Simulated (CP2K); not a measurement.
# C2H2O2 (glyoxal): GFN1-xTB

Aim: the energy change on altering one bond length of C2H2O2 (glyoxal) at GFN1-xTB, from 2 runs. 

The results are computed with CP2K 2026.2.

3 further runs of the same task are left out: 3 that didn't finish.

**Experimental background.**

The structural and thermochemical values given here for gaseous glyoxal are compiled in reference works.

Electron diffraction combined with ultraviolet spectroscopic data gives $r_g$ bond lengths of $1.526 \pm 0.003$ Å for C–C, $1.212 \pm 0.002$ Å for C=O and $1.132 \pm 0.008$ Å for C–H [1]. The accompanying angles are $121.2 \pm 0.2^\circ$ for C–C=O and $112.2 \pm 1.7^\circ$ for H–C–C [1].

Ultraviolet spectroscopy gives a C–H length $r_0$ of $1.109 \pm 0.008$ Å in the ground state $X\,^1A_g$ and $1.115 \pm 0.01$ Å in the excited state $A\,^1A_u$ [1]. The two states thus agree within their uncertainties. The ground-state $r_0$ is 0.023 Å shorter than $r_g$, and the different definitions probably account for much of this: $r_g$ is a thermal average of the internuclear distance, whereas $r_0$ is an effective length derived from ground-state rotational constants. Anharmonic stretching makes the C–H $r_g$ longer than the equilibrium distance by roughly 0.02 Å.

The standard enthalpy of formation of the gas from the elements is $-212$ kJ/mol [2]. A comparison with electronic energies requires thermal terms and the zero-point energy, which is roughly 90 kJ/mol for the molecule and is partly offset by that of the elements.

Sources

[1] a printed reference work, on structures of free polyatomic molecules
[2] a printed reference work, on standard thermodynamic properties of inorganic and organic substances

This is context; the session makes no direct comparison.

**1. Starting point**

C2H2O2 has 6 atoms, charge 0, and is taken as a singlet. As SMILES, `O=CC=O`. The shape is that of a PBE0-D4/def2-TZVP optimisation. This is one conformer, not always the lowest.

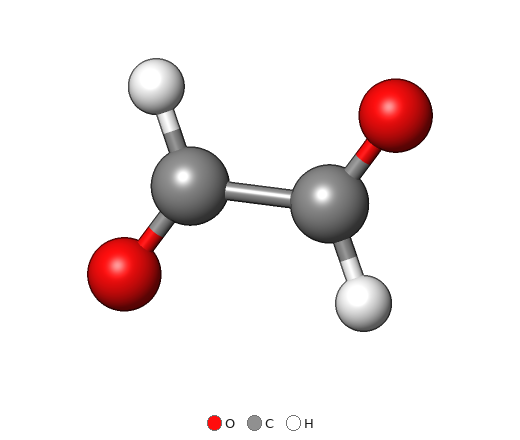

Viewed from a chosen angle; oxygen red, carbon grey, hydrogen white.

**2. A single-point energy at GFN1-xTB**

Contents of molecule.xyz:

```xyz
6

O      1.138970    -0.294510    -1.255700
C      0.523200     0.330160    -0.440590
C     -0.523400    -0.330110     0.440390
O     -1.136970     0.293940     1.257630
H      0.661710     1.415330    -0.264310
H     -0.663500    -1.414820     0.262570
```

Contents of qs.inp:

```
&FORCE_EVAL
  METHOD Quickstep
  &DFT
    &QS
      METHOD XTB
      EPS_DEFAULT 1.0E-10
      &XTB
        GFN_TYPE 1
        CHECK_ATOMIC_CHARGES F
      &END XTB
    &END QS
    &POISSON
      PERIODIC NONE
      POISSON_SOLVER ANALYTIC
    &END POISSON
    &SCF
      SCF_GUESS ATOMIC
      EPS_SCF 1.0E-06
      MAX_SCF 150
      &DIAGONALIZATION
        ALGORITHM STANDARD
      &END DIAGONALIZATION
      &MIXING
        METHOD BROYDEN_MIXING
        ALPHA 0.3
        NBUFFER 8
      &END MIXING
    &END SCF
    &PRINT
      &MOMENTS
        PERIODIC F
        REFERENCE COM
        MAX_MOMENT 1
      &END MOMENTS
      &MO ON
        ENERGIES T
        OCCUPATION_NUMBERS T
        NDIGITS 6
        &EACH
          QS_SCF 0
        &END EACH
        ADD_LAST NUMERIC
      &END MO
      &HIRSHFELD OFF
      &END HIRSHFELD
    &END PRINT
  &END DFT
  &SUBSYS
    &CELL
      ABC 12.3 12.8 12.5
      PERIODIC NONE
    &END CELL
    &TOPOLOGY
      COORD_FILE_NAME molecule.xyz
      COORD_FILE_FORMAT XYZ
      &CENTER_COORDINATES
      &END CENTER_COORDINATES
    &END TOPOLOGY
  &END SUBSYS
&END FORCE_EVAL
&GLOBAL
  PROJECT qs
  RUN_TYPE ENERGY
  PRINT_LEVEL MEDIUM
&END GLOBAL
```

On the command line:

```bash
OMP_NUM_THREADS=1 cp2k.psmp -i qs.inp > qs.out 2>&1
```

Output, shortened:

```text
CP2K| version string:                                       CP2K version 2026.2
[...]
 GLOBAL| Method name                                                        CP2K
[...]
 GLOBAL| Run type                                                         ENERGY
[...]
                             - Atoms:                                          6
[...]
                             - Spherical basis functions:                     20
[...]
 Number of electrons:                                                         22
[...]
     1 NoMix/Diag. 0.30E+00    0.0     1.03458226       -14.2016939899 -1.42E+01
[...]
    19 Broy./Diag. 0.30E+00    0.0     0.00000059       -14.6310329672  1.61E-06
  *** SCF run converged in    19 steps ***
[...]
 TB_DIPOLE| Moment [Debye]         -0.00484793       0.00134917      -0.00479618
 TB_DIPOLE| Derivative [a.u.]       0.00000000       0.00000000       0.00000000
[...]
 ENERGY| Total FORCE_EVAL ( QS ) energy [hartree]            -14.631032967170235
[...]
```

It took 0.39 s on 1 thread of Arm Neoverse V1, shared host; peak memory 0.15 GiB.

**3. The distorted shape at the same level**

Contents of molecule.xyz:

```xyz
6

O      0.972757    -1.596726    -1.467238
C      0.356987    -0.972056    -0.652128
C     -0.689613    -1.632326     0.228852
O     -1.303183    -1.008276     1.046092
H      0.661710     1.415330    -0.264310
H     -0.829713    -2.717036     0.051032
```

Contents of job.inp:

```
&GLOBAL
  PROJECT_NAME job
  RUN_TYPE ENERGY
  PRINT_LEVEL MEDIUM
&END

&FORCE_EVAL
  METHOD QUICKSTEP
  &DFT
    &QS
      METHOD XTB
      EPS_DEFAULT 1.0E-10
      &XTB
        GFN_TYPE 1
        CHECK_ATOMIC_CHARGES F
      &END
    &END
    &POISSON
      PERIODIC NONE
      POISSON_SOLVER ANALYTIC
    &END
    &SCF
      SCF_GUESS ATOMIC
      EPS_SCF 1.0E-06
      MAX_SCF 150
      &DIAGONALIZATION
        ALGORITHM STANDARD
      &END
      &MIXING
        METHOD BROYDEN_MIXING
        ALPHA 0.3
        NBUFFER 8
      &END
    &END
    &PRINT
      &MOMENTS
        PERIODIC F
        REFERENCE COM
        MAX_MOMENT 1
      &END
      &MO ON
        ENERGIES T
        OCCUPATION_NUMBERS T
        NDIGITS 6
        &EACH
          QS_SCF 0
        &END
        ADD_LAST NUMERIC
      &END
      &HIRSHFELD OFF
      &END
    &END
  &END
  &SUBSYS
    &CELL
      ABC 12.3 14.1 12.5
      PERIODIC NONE
    &END
    &TOPOLOGY
      COORD_FILE_NAME molecule.xyz
      COORD_FILE_FORMAT XYZ
      &CENTER_COORDINATES
      &END
    &END
  &END
&END
```

On the command line:

```bash
OMP_NUM_THREADS=1 cp2k.psmp -i job.inp > job.out 2>&1
```

Output, shortened:

```text
CP2K| version string:                                       CP2K version 2026.2
[...]
 GLOBAL| Method name                                                        CP2K
[...]
 GLOBAL| Run type                                                         ENERGY
[...]
                             - Atoms:                                          6
[...]
                             - Spherical basis functions:                     20
[...]
 Number of electrons:                                                         22
[...]
     1 NoMix/Diag. 0.30E+00    0.0     1.68453080       -13.7686557567 -1.38E+01
[...]
    67 Broy./Diag. 0.30E+00    0.0     0.00000066       -14.4714788758 -2.87E-07
  *** SCF run converged in    67 steps ***
[...]
 TB_DIPOLE| Moment [Debye]         -0.33720537      -1.04715300       0.02903699
 TB_DIPOLE| Derivative [a.u.]       0.00000000       0.00000000       0.00000000
[...]
 ENERGY| Total FORCE_EVAL ( QS ) energy [hartree]            -14.471478875787898
[...]
```

It took 0.43 s on 1 thread of Arm Neoverse V1, shared host; peak memory 0.15 GiB.

**4. Summary of results**

Level: GFN1-xTB.

```
                                                         quantity         value
                                        first shape: total energy  -14.63103 Eh
           first shape: dipole moment (from atomic charges alone)        0.01 D
                                         first shape: HOMO energy     -12.71 eV
                                   first shape: dispersion energy  -3.24 kJ/mol
                                    distorted shape: total energy  -14.47148 Eh
       distorted shape: dipole moment (from atomic charges alone)        1.10 D
                                     distorted shape: HOMO energy     -11.53 eV
                               distorted shape: dispersion energy  -3.50 kJ/mol
energy change with the C2–H5 bond stretched from 1.108 to 2.438 Å      4.342 eV
```

**Reading.** One bond (distorted shape) is far stretched, which a spin-restricted single reference describes badly. With the C2–H5 bond stretched from 1.108 to 2.438 Å the energy rises by 4.34 eV (100 kcal/mol). The first shape isn't relaxed at this level, so the change isn't measured from a minimum. A restricted reference can't describe the breaking bond well at this length. The dipole (distorted shape) comes from point charges on the atoms alone, without atomic dipoles, so it is partial.
